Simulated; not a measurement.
# HS (SMILES [SH]): levels of theory compared

Aim: a comparison of 5 runs (UHF/STO-3G, UHF/3-21G, UB2PLYP/6-31G*, UB3LYP/6-31G*, UCCSD(T)/pcseg-2) of HS. 

The calculation is run with an electronic-structure code.

6 further runs of the same task are left out: 3 that didn't finish, 3 set aside as unsound or not needed.

**What is known from experiment.**

HS is a diatomic radical with a single S–H σ bond and an unpaired electron in a π orbital that is essentially a sulfur 3p lone-pair orbital. All values here are taken from reference works.

The ground-state bond length is 1.341 Å [9], in line with the usual equilibrium distance. The harmonic frequency of the same state is 2697.0 cm⁻¹ [9]; this is an older value, and later measurements run from about the same figure to some 15 cm⁻¹ above it. The bond dissociation energy D₀ is given as 3.53 eV [8], which is low against the usual value of about 3.6 eV. As a D₀, it is smaller than the well depth of a calculated potential curve by the zero-point energy, about 0.17 eV.

The bond is only weakly polar, with a dipole moment of 0.758 D [7].

Removing an electron from the π shell takes 10.4219 ± 0.0004 eV [4]. Adding one fills that shell and gives closed-shell HS⁻; the electron affinity is listed as 2.319 ± 0.01 eV [5] and as 2.314 eV [6], a difference that lies within the uncertainty of the first.

For the gas-phase enthalpy of formation, the values are 143.0 ± 0.8 kJ/mol at 298 K [3], 138.5 ± 8 kJ/mol at 298 K [2] and 145 ± 20 kJ/mol [1]. They span 6.5 kJ/mol and agree within their uncertainties, the first being much the most tightly bounded.

Sources

[1] a printed reference work, on thermochemical and electrochemical data tables
[2] a printed reference work, on heats of formation of free radicals
[3] a printed reference work, on enthalpies of formation of free radicals
[4] a printed reference work, on ionisation energies of gas-phase atoms and small molecules
[5] a printed reference work, on electron affinities from negative-ion charge transfer reactions
[6] a printed reference work, on electron affinities and ionization of atoms and molecules
[7] a printed reference work, on electric dipole moments of small molecules
[8] a printed reference work, on spectroscopic constants of diatomic molecules
[9] a printed reference work, on ab initio calculations of small molecule properties

The runs below aren't set against these values.

### 1 The structure to begin with

HS: 2 atoms, total charge 0, spin state doublet. As SMILES, `[SH]`. The coordinates come from a GFN2-xTB relaxation.

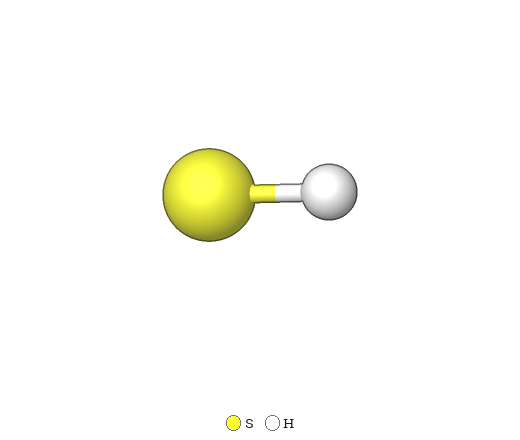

Viewed from a chosen angle; sulfur yellow, hydrogen white.

### 2 Energy and forces at UHF/STO-3G (run 1)

File input.yaml:

```yaml
crystal:
  periodic: [false, false, false]
  atoms:
    - {symbol: S, position_ang: [0.568010, -0.185670, 0.292090]}
    - {symbol: H, position_ang: [-0.568010, 0.185670, -0.292090]}
basis:
  gaussian:
    orbitals: STO-3G
magnetization:
  spin_polarized: true
  initial_magnetization: 1
hamiltonian:
  xc: hf
accuracy: high
output: {forces: true, orbitals: {seedname: orbitals}}
```

Started as:

```
dft run input.yaml --threads 1 --pin off --max-ram 2610MiB --events-out events.jsonl --progress --plain --runs-dir runs
```

The log of the run:

```text
Warning: RAYON_NUM_THREADS=1 ignored (pool sized by the plan → 1); use --threads N
Functional definition: HF
  name "HF"
  exchange = exact_x
  correlation = 0
144 factors; integrals over basis functions are off by at most 2.1e-8 eV
mean field evaluation 1: about -10713.1090 eV, gradient 5.4e0 eV
mean field evaluation 2: about -10713.1134 eV, gradient 5.4e0 eV
mean field evaluation 4: about -10713.4009 eV, gradient 1.9e-1 eV
mean field evaluation 8: about -10713.4014 eV, gradient 6.8e-6 eV
mean field -10713.40142563 eV, -393.7102405878 hartree, gradient 2.2e-8 eV, S^2 0.752692; 0 other end points of the search recorded, 0 dependent functions left out
the calculation of the forces begins
reference -10713.40142563 eV, -393.7102405878 hartree; 9, 8 occupied and 1, 2 virtual orbitals, 144 factors
Total energy: -10713.40142563 eV, -393.7102405878 hartree
Atom 0 at     0.568010    -0.185670     0.292090 Å, force     0.235711    -0.077049     0.121210 eV/Å
Atom 1 at    -0.568010     0.185670    -0.292090 Å, force    -0.235711     0.077049    -0.121210 eV/Å
Dipole moment:    -0.123510     0.040373    -0.063513 e Å
```

Wall time 0.08 s (1 thread of Intel Xeon 6975P-C (Granite Rapids), shared host).

### 3 Energy and gradient at UHF/3-21G (run 2)

File input.yaml:

```yaml
crystal:
  periodic: [false, false, false]
  atoms:
    - symbol: S
      position_ang: [0.568010, -0.185670, 0.292090]
    - symbol: H
      position_ang: [-0.568010, 0.185670, -0.292090]
basis:
  gaussian:
    orbitals: 3-21G.json
magnetization:
  spin_polarized: true
  initial_magnetization: 1
hamiltonian:
  xc: hf
accuracy: high
output:
  forces: true
  orbitals: {seedname: orbitals}
```

The basis set 3-21G is read from a file made from the Basis Set Exchange's data (not shown).

Started as:

```
dft run input.yaml --threads 1 --pin off --max-ram 2610MiB --events-out events.jsonl --progress --plain --runs-dir runs
```

The log of the run:

```text
Warning: RAYON_NUM_THREADS=1 ignored (pool sized by the plan → 1); use --threads N
[... 4 set-up lines as earlier in the session ...]
269 factors; integrals over basis functions are off by at most 3.8e-9 eV
mean field evaluation 1: about -10778.6475 eV, gradient 5.7e0 eV
mean field evaluation 2: about -10778.6476 eV, gradient 5.7e0 eV
mean field evaluation 4: about -10778.9217 eV, gradient 2.8e-1 eV
mean field evaluation 8: about -10778.9226 eV, gradient 5.1e-7 eV
mean field evaluation 16: about -10778.9226 eV, gradient 1.3e-8 eV
mean field -10778.92259485 eV, -396.1180991447 hartree, gradient 1.3e-8 eV, S^2 0.752609; 0 other end points of the search recorded, 0 dependent functions left out
the calculation of the forces begins
reference -10778.92259485 eV, -396.1180991447 hartree; 9, 8 occupied and 6, 7 virtual orbitals, 269 factors
Total energy: -10778.92259485 eV, -396.1180991447 hartree
Atom 0 at     0.568010    -0.185670     0.292090 Å, force     0.618277    -0.202101     0.317939 eV/Å
Atom 1 at    -0.568010     0.185670    -0.292090 Å, force    -0.618277     0.202101    -0.317939 eV/Å
Dipole moment:    -0.239533     0.078298    -0.123176 e Å
```

It took 0.1 s on 1 thread of Intel Xeon 6975P-C (Granite Rapids), shared host.

Runs 3 to 4 aren't shown in full; the table further down has their settings and results.

### 4 Energy and gradient at UCCSD(T)/pcseg-2 (run 5)

File in.yaml:

```yaml
crystal:
  periodic: [false, false, false]
  atoms:
    - {symbol: S, position_ang: [0.568010, -0.185670, 0.292090]}
    - {symbol: H, position_ang: [-0.568010, 0.185670, -0.292090]}
basis:
  gaussian:
    orbitals: pcseg-2
magnetization:
  spin_polarized: true
  initial_magnetization: 1
correlation:
  method: ccsd_t
  frozen_orbitals: {H: 0, S: 5}
accuracy: high
scf:
  omitted_lower_state_checks: [cluster_reference, increment]
output:
  forces: true
  orbitals: {seedname: orbitals}
```

Started as:

```
dft run in.yaml --threads 1 --pin off --max-ram 2610MiB --events-out events.jsonl --progress --plain --runs-dir runs
```

The log of the run (excerpt; [...] marks lines left out):

```text
Warning: RAYON_NUM_THREADS=1 ignored (pool sized by the plan → 1); use --threads N
[... 2 set-up lines as earlier in the session ...]
[...]
637 factors; integrals over basis functions are off by at most 4.0e-9 eV
[...]
mean field -10832.81352182 eV, -398.0985541823 hartree, gradient 3.3e-8 eV, S^2 0.761352; 2 other end points of the search recorded, 0 dependent functions left out
5 core orbitals not correlated: weight in the atoms' cores, before any rotation towards them, 1.000 or more for the frozen orbitals, at most 0.000 for the correlated occupied ones
reference -10832.81352182 eV, -398.0985541823 hartree; 4, 3 occupied and 39, 40 virtual orbitals, 637 factors
second order -3.88008997 eV of doubles, -0.00000000 eV of singles
cycle   1  -4.37153588 eV  change   -4.9e-1 eV  update   4.6e-2
[...]
cycle  19  -4.54127035 eV  change  -2.9e-10 eV  update  2.7e-10
perturbative correction -0.14005858 eV, -0.0051470578 hartree
[...]
Total energy: -10837.49485075 eV, -398.2705898471 hartree
Atom 0 at     0.568010    -0.185670     0.292090 Å, force     0.211190    -0.069033     0.108601 eV/Å
Atom 1 at    -0.568010     0.185670    -0.292090 Å, force    -0.211190     0.069033    -0.108601 eV/Å
Dipole moment:    -0.157259     0.051404    -0.080868 e Å
Checks for a lower state left out: cluster_reference, increment
```

Run time: 3.3 s. Hardware: 1 thread of Intel Xeon 6975P-C (Granite Rapids), shared host; peak memory 0.22 GiB.

### 5 The series

```tsv
run	level	frozen core orbitals	energy (Eh)	dipole moment (D)	HOMO energy (eV)	LUMO energy (eV)	wall time
1	UHF/STO-3G	–	-393.710241	0.69	-6.62	5.96	0.08 s
2	UHF/3-21G	–	-396.118099	1.35	-10.30	0.03	0.1 s
3	UB2PLYP/6-31G* (spherical functions)	5	-398.572497	1.09	-8.39	-2.79	1.2 s
4	UB3LYP/6-31G* (spherical functions)	–	-398.736730	1.08	-7.05	-4.86	0.68 s
5	UCCSD(T)/pcseg-2	5	-398.270590	0.88	-10.33	0.12	3.3 s
```

### 6 Outcome

| quantity | value |
| --- | --- |
| run 5: total energy | -398.27059 Eh |
| run 5: dipole moment (correlated density) | 0.88 D |
| run 5: HOMO energy (Hartree–Fock orbitals) (highest over α and β) | -10.33 eV |
| run 5: LUMO energy (Hartree–Fock orbitals) (lowest over α and β) | 0.12 eV |
| run 5: correlation energy (5 core orbitals frozen) | -172.0 mEh |
| run 5: (T) correction | -5.15 mEh |
| run 5: ⟨S²⟩ of the reference determinant | 0.761 |
| run 5: T1 diagnostic | 0.010 |
| run 5: largest force on an atom | 0.247 eV/Å |

In words: The dipole moment (its size) runs from 0.69 D (UHF/STO-3G) to 1.35 D (UHF/3-21G). Totals of different functionals can't be ranked against each other. In run 1 the basis is minimal, so the values are rough. All runs together took 5.4 s, the longest 3.3 s.
